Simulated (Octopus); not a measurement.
# SiHCl3 (trichlorosilane): PBE (scalar, in the pseudopotentials, pseudodojo_pbe potentials, pseudopotentials pseudodojo_pbe, grid spacing 0.17 angstrom)

Aim: the energy change on altering one bond length of SiHCl3 (trichlorosilane) at PBE (scalar, in the pseudopotentials, pseudodojo_pbe potentials, pseudopotentials pseudodojo_pbe, grid spacing 0.17 angstrom), from 2 runs. 

Program for the calculation: Octopus 16.4.

**Experimental background.**

Q: What are the ionisation energies?
A: Photoelectron spectroscopy gives compiled vertical values of 11.94 eV for the a₂ chlorine lone pair and 14.75 eV for the e Si–Cl σ orbital [1].

Q: What is known of the structure and charge distribution?
A: Reference works give an Si–Cl bond length of 2.02 Å, an old value [5], and a total dipole moment of 0.86 D [2].

Q: Where do the Si–H vibrations lie?
A: Older compiled values put the stretch at 2256 cm⁻¹ and the doubly degenerate bend at 802 cm⁻¹ [6]. Later gas-phase values for the bend are about 10 cm⁻¹ higher. The stretch is tabulated as ω_e but is an observed fundamental; anharmonicity places the harmonic wavenumber roughly 70–80 cm⁻¹ above it.

Q: How strong is the Si–H bond?
A: An older compiled dissociation energy is 91.3 kcal/mol at 298 K [4]; later determinations are higher. Zero-point energy, partly offset by the thermal terms, makes the purely electronic dissociation energy larger than the 298 K value by roughly 4 kcal/mol.

Q: How readily do radicals abstract the hydrogen?
A: Arrhenius fits to gas kinetics give compiled activation energies of 4.3 kcal/mol for CH₃, forming CH₄ and SiCl₃, and 6.0 kcal/mol for CF₃, forming CHF₃ and SiCl₃ [3]. These are temperature coefficients of the rate, not classical barrier heights.

Sources

[1] a printed reference work, on photoelectron ionization energies of small inorganic molecules
[2] a printed reference work, on dielectric and dipole properties of inorganic substances
[3] a printed reference work, on gas-phase hydrogen abstraction by radicals from silanes
[4] a printed reference work, on bond dissociation energies of polyatomic molecules
[5] a printed reference work, on covalent bond distances in inorganic molecules
[6] a printed reference work, on molecular constants of gaseous chlorine compounds

The runs below aren't set against these values.

**1. The structure to begin with**

SiHCl3 has 5 atoms, charge 0, and is taken as a singlet. SMILES: `Cl[SiH](Cl)Cl`. The shape is that of a PBE0-D4/def2-TZVP optimisation.

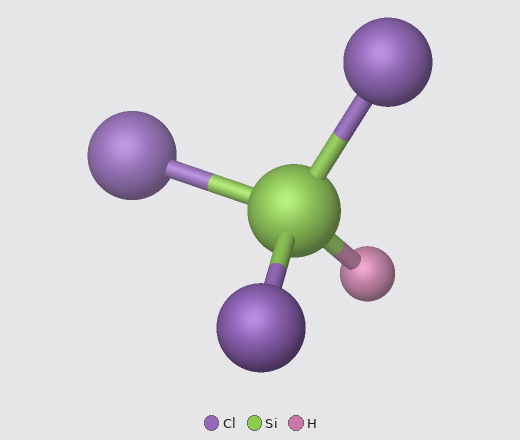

Viewed from a chosen angle; chlorine purple, silicon green, hydrogen pink.

**2. Energy and forces at PBE (scalar, in the pseudopotentials, pseudodojo_pbe potentials, pseudopotentials pseudodojo_pbe, grid spacing 0.17 angstrom)**

Contents of geometry.xyz:

```xyz
5

Cl     1.690930    -0.571430     0.891882
Si    -0.081300    -0.012690     0.075442
Cl     0.017700     1.933700    -0.491288
Cl    -0.476020    -1.170520    -1.544188
H     -1.151310    -0.179060     1.068152
```

On the command line:

```console
OMP_NUM_THREADS=1 octopus > gs.log
```

What it wrote:

```text
Version                : 16.4
************************** Calculation Mode **************************
Input: [CalculationMode = gs]
Input: [SpinComponents = unpolarized]
******************************* Space ********************************
Octopus will run in 3 dimension(s).
Octopus will treat the system as periodic in 0 dimension(s).
Input: [AllElectronType = no]
Input: [PseudopotentialSet = pseudodojo_pbe]
Reading Coordinates from geometry.xyz
****************************** Species *******************************
  Species 'Cl'
    type             : pseudopotential
    file format      : UPF2
    valence charge   : 7.0
    atomic number    :  17
    form on file     : kleinman-bylander
    lmax             : 2
    llocal           : -1
    projectors per l : 2
    total projectors : 6
    application form : kleinman-bylander
    orbitals         :  4
    bound orbitals   :  4
  Species 'Si'
    type             : pseudopotential
    file format      : UPF2
    valence charge   : 4.0
    atomic number    :  14
    form on file     : kleinman-bylander
    lmax             : 2
    llocal           : -1
    projectors per l : 2
    total projectors : 6
    application form : kleinman-bylander
    orbitals         :  4
    bound orbitals   :  4
  Species 'H'
    type             : pseudopotential
    file format      : UPF2
[... 10 lines left out ...]
Refinement of some symmetry elements was terminated before convergence was reached.
[... 75 lines left out ...]
** Warning:
[... 32 lines left out ...]
Converged eigenvectors: 0
#  State  Eigenvalue [eV]  Occupation    Error
[... 9 lines left out ...]
Converged eigenvectors: 0
#  State  Eigenvalue [eV]  Occupation    Error
[... 52 lines left out ...]
Converged eigenvectors: 0
#  State  Eigenvalue [eV]  Occupation    Error
[... 9 lines left out ...]
Converged eigenvectors: 0
#  State  Eigenvalue [eV]  Occupation    Error
[... 6 lines left out ...]
Info: SCF converged in   18 iterations
** Warning:
**   Some of the states are not fully converged!
[... 1 line left out ...]
Octopus emitted 2 warnings.
```

Wall time 2.8 min (1 thread of Intel Xeon at 2.50GHz (Skylake/Cascade Lake), shared host); peak memory 0.2 GiB.

**3. The distorted shape**

Contents of geometry.xyz:

```xyz
5

Cl     1.675090    -0.882844     0.982556
Si    -0.097140    -0.324104     0.166116
Cl     0.081058     3.179357    -0.853986
Cl    -0.491860    -1.481934    -1.453514
H     -1.167150    -0.490474     1.158826
```

On the command line:

```console
OMP_NUM_THREADS=1 octopus > gs.log
```

What it wrote:

```text
Version                : 16.4
************************** Calculation Mode **************************
Input: [CalculationMode = gs]
Input: [SpinComponents = unpolarized]
******************************* Space ********************************
Octopus will run in 3 dimension(s).
Octopus will treat the system as periodic in 0 dimension(s).
Input: [AllElectronType = no]
Input: [PseudopotentialSet = pseudodojo_pbe]
Reading Coordinates from geometry.xyz
****************************** Species *******************************
  Species 'Cl'
    type             : pseudopotential
    file format      : UPF2
    valence charge   : 7.0
    atomic number    :  17
    form on file     : kleinman-bylander
    lmax             : 2
    llocal           : -1
    projectors per l : 2
    total projectors : 6
    application form : kleinman-bylander
    orbitals         :  4
    bound orbitals   :  4
  Species 'Si'
    type             : pseudopotential
    file format      : UPF2
    valence charge   : 4.0
    atomic number    :  14
    form on file     : kleinman-bylander
    lmax             : 2
    llocal           : -1
    projectors per l : 2
    total projectors : 6
    application form : kleinman-bylander
    orbitals         :  4
    bound orbitals   :  4
  Species 'H'
    type             : pseudopotential
    file format      : UPF2
[... 84 lines left out ...]
** Warning:
[... 32 lines left out ...]
Converged eigenvectors: 0
#  State  Eigenvalue [eV]  Occupation    Error
[... 9 lines left out ...]
Converged eigenvectors: 0
#  State  Eigenvalue [eV]  Occupation    Error
[... 71 lines left out ...]
Converged eigenvectors: 2
#  State  Eigenvalue [eV]  Occupation    Error
[... 9 lines left out ...]
Converged eigenvectors: 2
#  State  Eigenvalue [eV]  Occupation    Error
[... 6 lines left out ...]
Info: SCF converged in   40 iterations
** Warning:
**   Some of the states are not fully converged!
[... 1 line left out ...]
Octopus emitted 2 warnings.
```

It took 6.6 min on 1 thread of Intel Xeon at 2.50GHz (Skylake/Cascade Lake), shared host; peak memory 0.23 GiB.

**4. Summary of results**

Level: PBE (scalar, in the pseudopotentials, pseudodojo_pbe potentials, pseudopotentials pseudodojo_pbe, grid spacing 0.17 angstrom).

| quantity | value |
| --- | --- |
| first shape: total energy | -54.18510 Eh |
| first shape: dipole moment | 0.71 D |
| first shape: HOMO energy | -8.00 eV |
| first shape: largest force on an atom | 0.315 eV/Å |
| distorted shape: total energy | -54.04999 Eh |
| distorted shape: dipole moment | 6.39 D |
| distorted shape: HOMO energy | -6.19 eV |
| distorted shape: largest force on an atom | 1.403 eV/Å |
| energy change with the Si2–Cl3 bond stretched from 2.030 to 3.653 Å | 3.676 eV |

What this shows: One bond (distorted shape) is far stretched, which a spin-restricted single reference describes badly; a broken-symmetry solution may lie lower. With the Si2–Cl3 bond stretched from 2.030 to 3.653 Å the energy rises by 3.68 eV (355 kJ/mol). The first shape isn't relaxed at this level, so the change isn't measured from a minimum. A restricted reference can't describe the breaking bond well at this length. The largest force (first shape) is 0.31 eV/Å: the shape isn't a stationary point for this species at this level.
